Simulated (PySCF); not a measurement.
# GeH3Cl (chlorogermane): SCS-MP2/def2-TZVP

What is the energy change on altering one bond length of GeH3Cl (chlorogermane) at SCS-MP2/def2-TZVP? 

Program for the calculation: PySCF 2.14.0.

2 further runs of the same task are left out: 2 set aside as unsound or not needed.

**Experimental background.**

The values here refer to the free GeH₃Cl molecule, a symmetric top of C₃ᵥ symmetry, and all are compiled values from reference works. The Ge–Cl bond length is 2.150 Å, from infrared and microwave spectroscopy of the gas [3]. The total electric dipole moment in the gas phase is 2.13 ± 0.02 D [2].

Vibrational spectroscopy of the gas gives all six fundamentals, three of species a₁ and three doubly degenerate ones of species e. The Ge–H stretches lie at 2121 cm⁻¹ (ν₁, a₁) and 2129.1 cm⁻¹ (ν₄, e) [1]. The GeH₃ deformations follow at 848 cm⁻¹ (ν₂, a₁) and 874.7 cm⁻¹ (ν₅, e), and the GeH₃ rock at 603.9 cm⁻¹ (ν₆, e) [1]. The lowest fundamental, mainly the Ge–Cl stretch, is at 423 cm⁻¹ (ν₃, a₁) [1]. The two Ge–H stretches are thus only about 8 cm⁻¹ apart, with the degenerate one higher, while the two deformations differ by about 27 cm⁻¹ in the same order.

These are observed fundamentals, and anharmonicity places the two Ge–H stretches some tens of cm⁻¹ below the corresponding harmonic frequencies, with much smaller effects expected for the Ge–Cl stretch. The compiled values suit a general check of a calculation better than a fine test.

Sources

[1] a printed reference work, on vibrational frequencies of small polyatomic molecules
[2] a printed reference work, on gas-phase electric dipole moments of inorganic molecules
[3] a printed reference work, on gas-phase molecular structures, bond lengths and angles

The runs below aren't set against these values.

## 1. The molecule

GeH3Cl: 5 atoms, total charge 0, spin state singlet. As SMILES, `[Cl][GeH3]`. The coordinates come from a PBE0-D4/def2-TZVP relaxation.

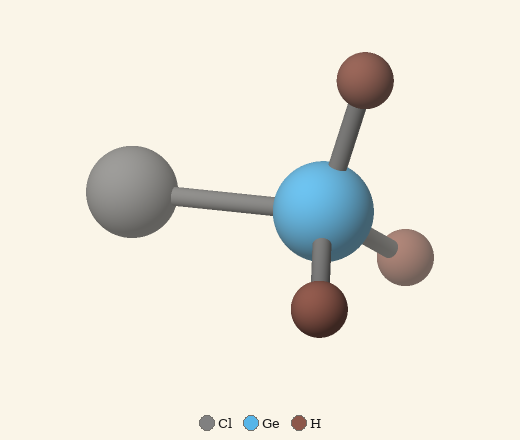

Viewed from a chosen angle; chlorine grey, germanium blue, hydrogen brown.

## 2. A single-point energy at SCS-MP2/def2-TZVP

input.py reads:

```python
from pyscf import gto, scf, mp

mol = gto.M(
    atom='''
Cl  -1.875800  -0.025100   0.641300
Ge   0.161800  -0.013900  -0.060600
H    0.160400   0.656200  -1.438100
H    0.619000  -1.473700  -0.140600
H    0.984500   0.782900   0.956700
''',
    basis='def2-tzvp',
    verbose=4,
    charge=0,
    max_memory=1860,
)

mf = scf.RHF(mol)
mf.conv_tol = 1e-10
mf.kernel()
if not mf.converged:
    mf = mf.newton().run(mf.mo_coeff, mf.mo_occ)

pt = mp.MP2(mf, frozen=14).run()
e_tot = mf.e_tot + 1.2 * pt.e_corr_os + pt.e_corr_ss / 3
print('E = %.10f Eh' % e_tot)
```

Started as:

```sh
$ OMP_NUM_THREADS=1 python input.py
```

The log of the run:

```text
PySCF version 2.14.0

[INPUT] num. atoms = 5
[INPUT] num. electrons = 52
[INPUT] charge = 0
[INPUT] spin (= nelec alpha-beta = 2S) = 0
[INPUT] symmetry False subgroup None
[INPUT] Mole.unit = angstrom
[INPUT] Symbol           X                Y                Z      unit          X                Y                Z       unit  Magmom
[INPUT]  1 Cl    -1.875800000000  -0.025100000000   0.641300000000 AA   -3.544748264459  -0.047432125727   1.211881363684 Bohr   0.0
[INPUT]  2 Ge     0.161800000000  -0.013900000000  -0.060600000000 AA    0.305757686955  -0.026267193131  -0.114517403149 Bohr   0.0
[INPUT]  3 H      0.160400000000   0.656200000000  -1.438100000000 AA    0.303112070380   1.240038282940  -2.717615139737 Bohr   0.0
[INPUT]  4 H      0.619000000000  -1.473700000000  -0.140600000000 AA    1.169740471106  -2.784889389772  -0.265695493114 Bohr   0.0
[INPUT]  5 H      0.984500000000   0.782900000000   0.956700000000 AA    1.860435369634   1.479466582922   1.807900983371 Bohr   0.0

nuclear repulsion = 176.393822004282
number of shells = 41
number of NR pGTOs = 187
number of NR cGTOs = 103
basis = def2-tzvp
ecp = {}

******** <class 'pyscf.scf.hf.RHF'> ********
method = RHF
initial guess = minao
damping factor = 0
level_shift factor = 0
DIIS = <class 'pyscf.scf.diis.CDIIS'>
diis_start_cycle = 1
diis_space = 8
diis_damp = 0
SCF conv_tol = 1e-10
SCF conv_tol_grad = None
SCF max_cycles = 50
direct_scf = True
direct_scf_tol = 1e-13
Set gradient conv threshold to 1e-05
Initial guess from minao.
init E= -2535.88842173522
  HOMO = -0.361848158985118  LUMO = 0.0523872247752273  gap/eV = 11.27192
cycle= 1 E= -2536.61955606954  delta_E= -0.731  |g|= 0.429  |ddm|= 1.56
  HOMO = -0.423459085033486  LUMO = 0.0841866090491559  gap/eV = 13.81374
cycle= 2 E= -2536.6529203573  delta_E= -0.0334  |g|=  0.3  |ddm|= 0.426
  HOMO = -0.440493639778881  LUMO = 0.105474040760706  gap/eV = 14.85654
cycle= 3 E= -2536.66188673653  delta_E= -0.00897  |g|= 0.0313  |ddm|= 0.139
  HOMO = -0.443841764105797  LUMO = 0.11345465025975  gap/eV = 15.16481
cycle= 4 E= -2536.66231148425  delta_E= -0.000425  |g|= 0.0115  |ddm|= 0.0457
  HOMO = -0.442738938387989  LUMO = 0.11325809347736  gap/eV = 15.12945
cycle= 5 E= -2536.6623560552  delta_E= -4.46e-05  |g|= 0.0025  |ddm|= 0.0125
  HOMO = -0.442959692059949  LUMO = 0.113069552955091  gap/eV = 15.13033
cycle= 6 E= -2536.66235896064  delta_E= -2.91e-06  |g|= 0.000708  |ddm|= 0.00322
  HOMO = -0.443017017247205  LUMO = 0.11305468498199  gap/eV = 15.13148
cycle= 7 E= -2536.66235939135  delta_E= -4.31e-07  |g|= 0.000185  |ddm|= 0.00132
  HOMO = -0.443032774962349  LUMO = 0.113069906156103  gap/eV = 15.13232
cycle= 8 E= -2536.66235942269  delta_E= -3.13e-08  |g|= 2.96e-05  |ddm|= 0.0004
  HOMO = -0.443033620414231  LUMO = 0.113070181446806  gap/eV = 15.13236
cycle= 9 E= -2536.6623594233  delta_E= -6.04e-10  |g|= 6.64e-06  |ddm|= 5.61e-05
  HOMO = -0.443035154195961  LUMO = 0.113070026173212  gap/eV = 15.13239
cycle= 10 E= -2536.66235942332  delta_E= -1.91e-11  |g|= 1.67e-06  |ddm|= 1.21e-05
  HOMO = -0.443034752111292  LUMO = 0.11307013543939  gap/eV = 15.13238
Extra cycle  E= -2536.66235942331  delta_E= 1.82e-12  |g|= 6.68e-07  |ddm|= 2.57e-06
converged SCF energy = -2536.66235942331

******** <class 'pyscf.mp.mp2.RMP2'> ********
nocc = 12, nmo = 89
frozen orbitals 14
E(RMP2) = -2537.10245585488  E_corr = -0.440096431561681
E(SCS-RMP2) = -2537.09047647646  E_corr = -0.428117053141757
E_corr(same-spin) = -0.11538307469107
E_corr(oppo-spin) = -0.324713356870611
E = -2537.0904764765 Eh
```

Wall time 3.6 s (1 thread of Intel Xeon at 2.70GHz, shared host); peak memory 0.27 GiB.

## 3. The distorted shape at the same level

run.py reads:

```python
from pyscf import gto, scf, mp

mol = gto.M(
    atom='''
Cl    -2.863033    -0.981253    -0.579451
Ge    -0.825433    -0.970053    -1.281351
H     -0.826833    -0.299953    -2.658851
H     -0.368233    -2.429853    -1.361351
H      0.984500     0.782900     0.956700
''',
    max_memory=1860,
    basis='def2-tzvp',
    charge=0,
    verbose=4,
    spin=0,
)

hf = scf.RHF(mol)
hf.conv_tol = 1e-10
hf.kernel()
if not hf.converged:
    hf = hf.newton().run(hf.mo_coeff, hf.mo_occ)

pt = mp.MP2(hf, frozen=14).run()
e_final = hf.e_tot + 1.2 * pt.e_corr_os + pt.e_corr_ss / 3
print(f'total energy: {e_final:.8f} hartree')
```

Started as:

```sh
$ OMP_NUM_THREADS=1 python run.py
```

The log of the run:

```text
PySCF version 2.14.0

[INPUT] num. atoms = 5
[INPUT] num. electrons = 52
[INPUT] charge = 0
[INPUT] spin (= nelec alpha-beta = 2S) = 0
[INPUT] symmetry False subgroup None
[INPUT] Mole.unit = angstrom
[INPUT] Symbol           X                Y                Z      unit          X                Y                Z       unit  Magmom
[INPUT]  1 Cl    -2.863033000000  -0.981253000000  -0.579451000000 AA   -5.410348255592  -1.854299428908  -1.095003692605 Bohr   0.0
[INPUT]  2 Ge    -0.825433000000  -0.970053000000  -1.281351000000 AA   -1.559842304178  -1.833134496313  -2.421402459438 Bohr   0.0
[INPUT]  3 H     -0.826833000000  -0.299953000000  -2.658851000000 AA   -1.562487920753  -0.566829020242  -5.024500196026 Bohr   0.0
[INPUT]  4 H     -0.368233000000  -2.429853000000  -1.361351000000 AA   -0.695859520027  -4.591756692953  -2.572580549403 Bohr   0.0
[INPUT]  5 H      0.984500000000   0.782900000000   0.956700000000 AA    1.860435369634   1.479466582922   1.807900983371 Bohr   0.0

nuclear repulsion = 169.187762898667
number of shells = 41
number of NR pGTOs = 187
number of NR cGTOs = 103
basis = def2-tzvp
ecp = {}

******** <class 'pyscf.scf.hf.RHF'> ********
method = RHF
initial guess = minao
damping factor = 0
level_shift factor = 0
DIIS = <class 'pyscf.scf.diis.CDIIS'>
diis_start_cycle = 1
diis_space = 8
diis_damp = 0
SCF conv_tol = 1e-10
SCF conv_tol_grad = None
SCF max_cycles = 50
direct_scf = True
direct_scf_tol = 1e-13
Set gradient conv threshold to 1e-05
[... 1 set-up line as earlier in the session ...]
init E= -2535.63936368067
  HOMO = -0.199745576528603  LUMO = -0.107020835044583  gap/eV = 2.52317
cycle= 1 E= -2536.37401962639  delta_E= -0.735  |g|= 0.519  |ddm|= 1.63
  HOMO = -0.282394879970251  LUMO = -0.098069817620452  gap/eV = 5.01574
cycle= 2 E= -2536.42217871566  delta_E= -0.0482  |g|= 0.448  |ddm|= 0.858
  HOMO = -0.293188693991933  LUMO = -0.0724001815109112  gap/eV = 6.00796
cycle= 3 E= -2536.46615407378  delta_E= -0.044  |g|= 0.0385  |ddm|= 0.387
  HOMO = -0.303505767963323  LUMO = -0.0601896600030756  gap/eV = 6.62097
cycle= 4 E= -2536.46701069755  delta_E= -0.000857  |g|= 0.0176  |ddm|= 0.0873
  HOMO = -0.302529390225558  LUMO = -0.0595612174719307  gap/eV = 6.61150
cycle= 5 E= -2536.46715793983  delta_E= -0.000147  |g|= 0.00382  |ddm|= 0.0268
  HOMO = -0.301293895082722  LUMO = -0.0594935578872828  gap/eV = 6.57972
cycle= 6 E= -2536.46717038323  delta_E= -1.24e-05  |g|= 0.00127  |ddm|= 0.00971
  HOMO = -0.30125618415282  LUMO = -0.0594770026886025  gap/eV = 6.57915
cycle= 7 E= -2536.46717221831  delta_E= -1.84e-06  |g|= 0.000342  |ddm|= 0.00379
  HOMO = -0.301286846991037  LUMO = -0.0594148963875654  gap/eV = 6.58167
cycle= 8 E= -2536.46717232617  delta_E= -1.08e-07  |g|= 0.000104  |ddm|= 0.000717
  HOMO = -0.301288800907592  LUMO = -0.0594131207406612  gap/eV = 6.58177
cycle= 9 E= -2536.46717233373  delta_E= -7.55e-09  |g|= 2.34e-05  |ddm|= 0.000204
  HOMO = -0.301285069224082  LUMO = -0.0594165505298996  gap/eV = 6.58158
cycle= 10 E= -2536.46717233413  delta_E= -4.02e-10  |g|= 4.5e-06  |ddm|= 6.63e-05
  HOMO = -0.301285144680861  LUMO = -0.0594172625799985  gap/eV = 6.58156
cycle= 11 E= -2536.46717233415  delta_E= -2e-11  |g|= 1.58e-06  |ddm|= 1.16e-05
  HOMO = -0.301285374665142  LUMO = -0.0594172738791059  gap/eV = 6.58157
Extra cycle  E= -2536.46717233415  delta_E= -9.09e-13  |g|= 8.96e-07  |ddm|= 2.71e-06
converged SCF energy = -2536.46717233415

******** <class 'pyscf.mp.mp2.RMP2'> ********
nocc = 12, nmo = 89
frozen orbitals 14
E(RMP2) = -2536.92967577368  E_corr = -0.462503439533895
E(SCS-RMP2) = -2536.92237328307  E_corr = -0.455200948922393
E_corr(same-spin) = -0.115157513674939
E_corr(oppo-spin) = -0.347345925858956
total energy: -2536.92237328 hartree
```

It took 3.9 s on 1 thread of Intel Xeon at 2.70GHz, shared host; peak memory 0.27 GiB.

## 4. Outcome

Level: SCS-MP2/def2-TZVP, 14 core orbitals frozen.

| quantity | value |
| --- | --- |
| first shape: total energy | -2537.09048 Eh |
| first shape: dipole moment (Hartree–Fock density) | 2.15 D |
| first shape: HOMO energy (Hartree–Fock orbitals) | -12.06 eV |
| first shape: LUMO energy (Hartree–Fock orbitals) | 3.08 eV |
| first shape: HOMO–LUMO gap (Hartree–Fock orbitals) | 15.13 eV |
| first shape: correlation energy (14 core orbitals frozen) | -428.1 mEh |
| distorted shape: total energy | -2536.92237 Eh |
| distorted shape: dipole moment (Hartree–Fock density) | 3.55 D |
| distorted shape: HOMO energy (Hartree–Fock orbitals) | -8.20 eV |
| distorted shape: LUMO energy (Hartree–Fock orbitals) | -1.62 eV |
| distorted shape: HOMO–LUMO gap (Hartree–Fock orbitals) | 6.58 eV |
| distorted shape: correlation energy (14 core orbitals frozen) | -455.2 mEh |
| energy change with the Ge2–H5 bond stretched from 1.532 to 3.370 Å | 4.574 eV |

What this shows: One bond (distorted shape) is far stretched, which a spin-restricted single reference describes badly; perturbation theory on it can break down and give far too much correlation. With the Ge2–H5 bond stretched from 1.532 to 3.370 Å the energy rises by 4.57 eV (105 kcal/mol). The first shape isn't relaxed at this level, so the change isn't measured from a minimum. A restricted reference can't describe the breaking bond well at this length.
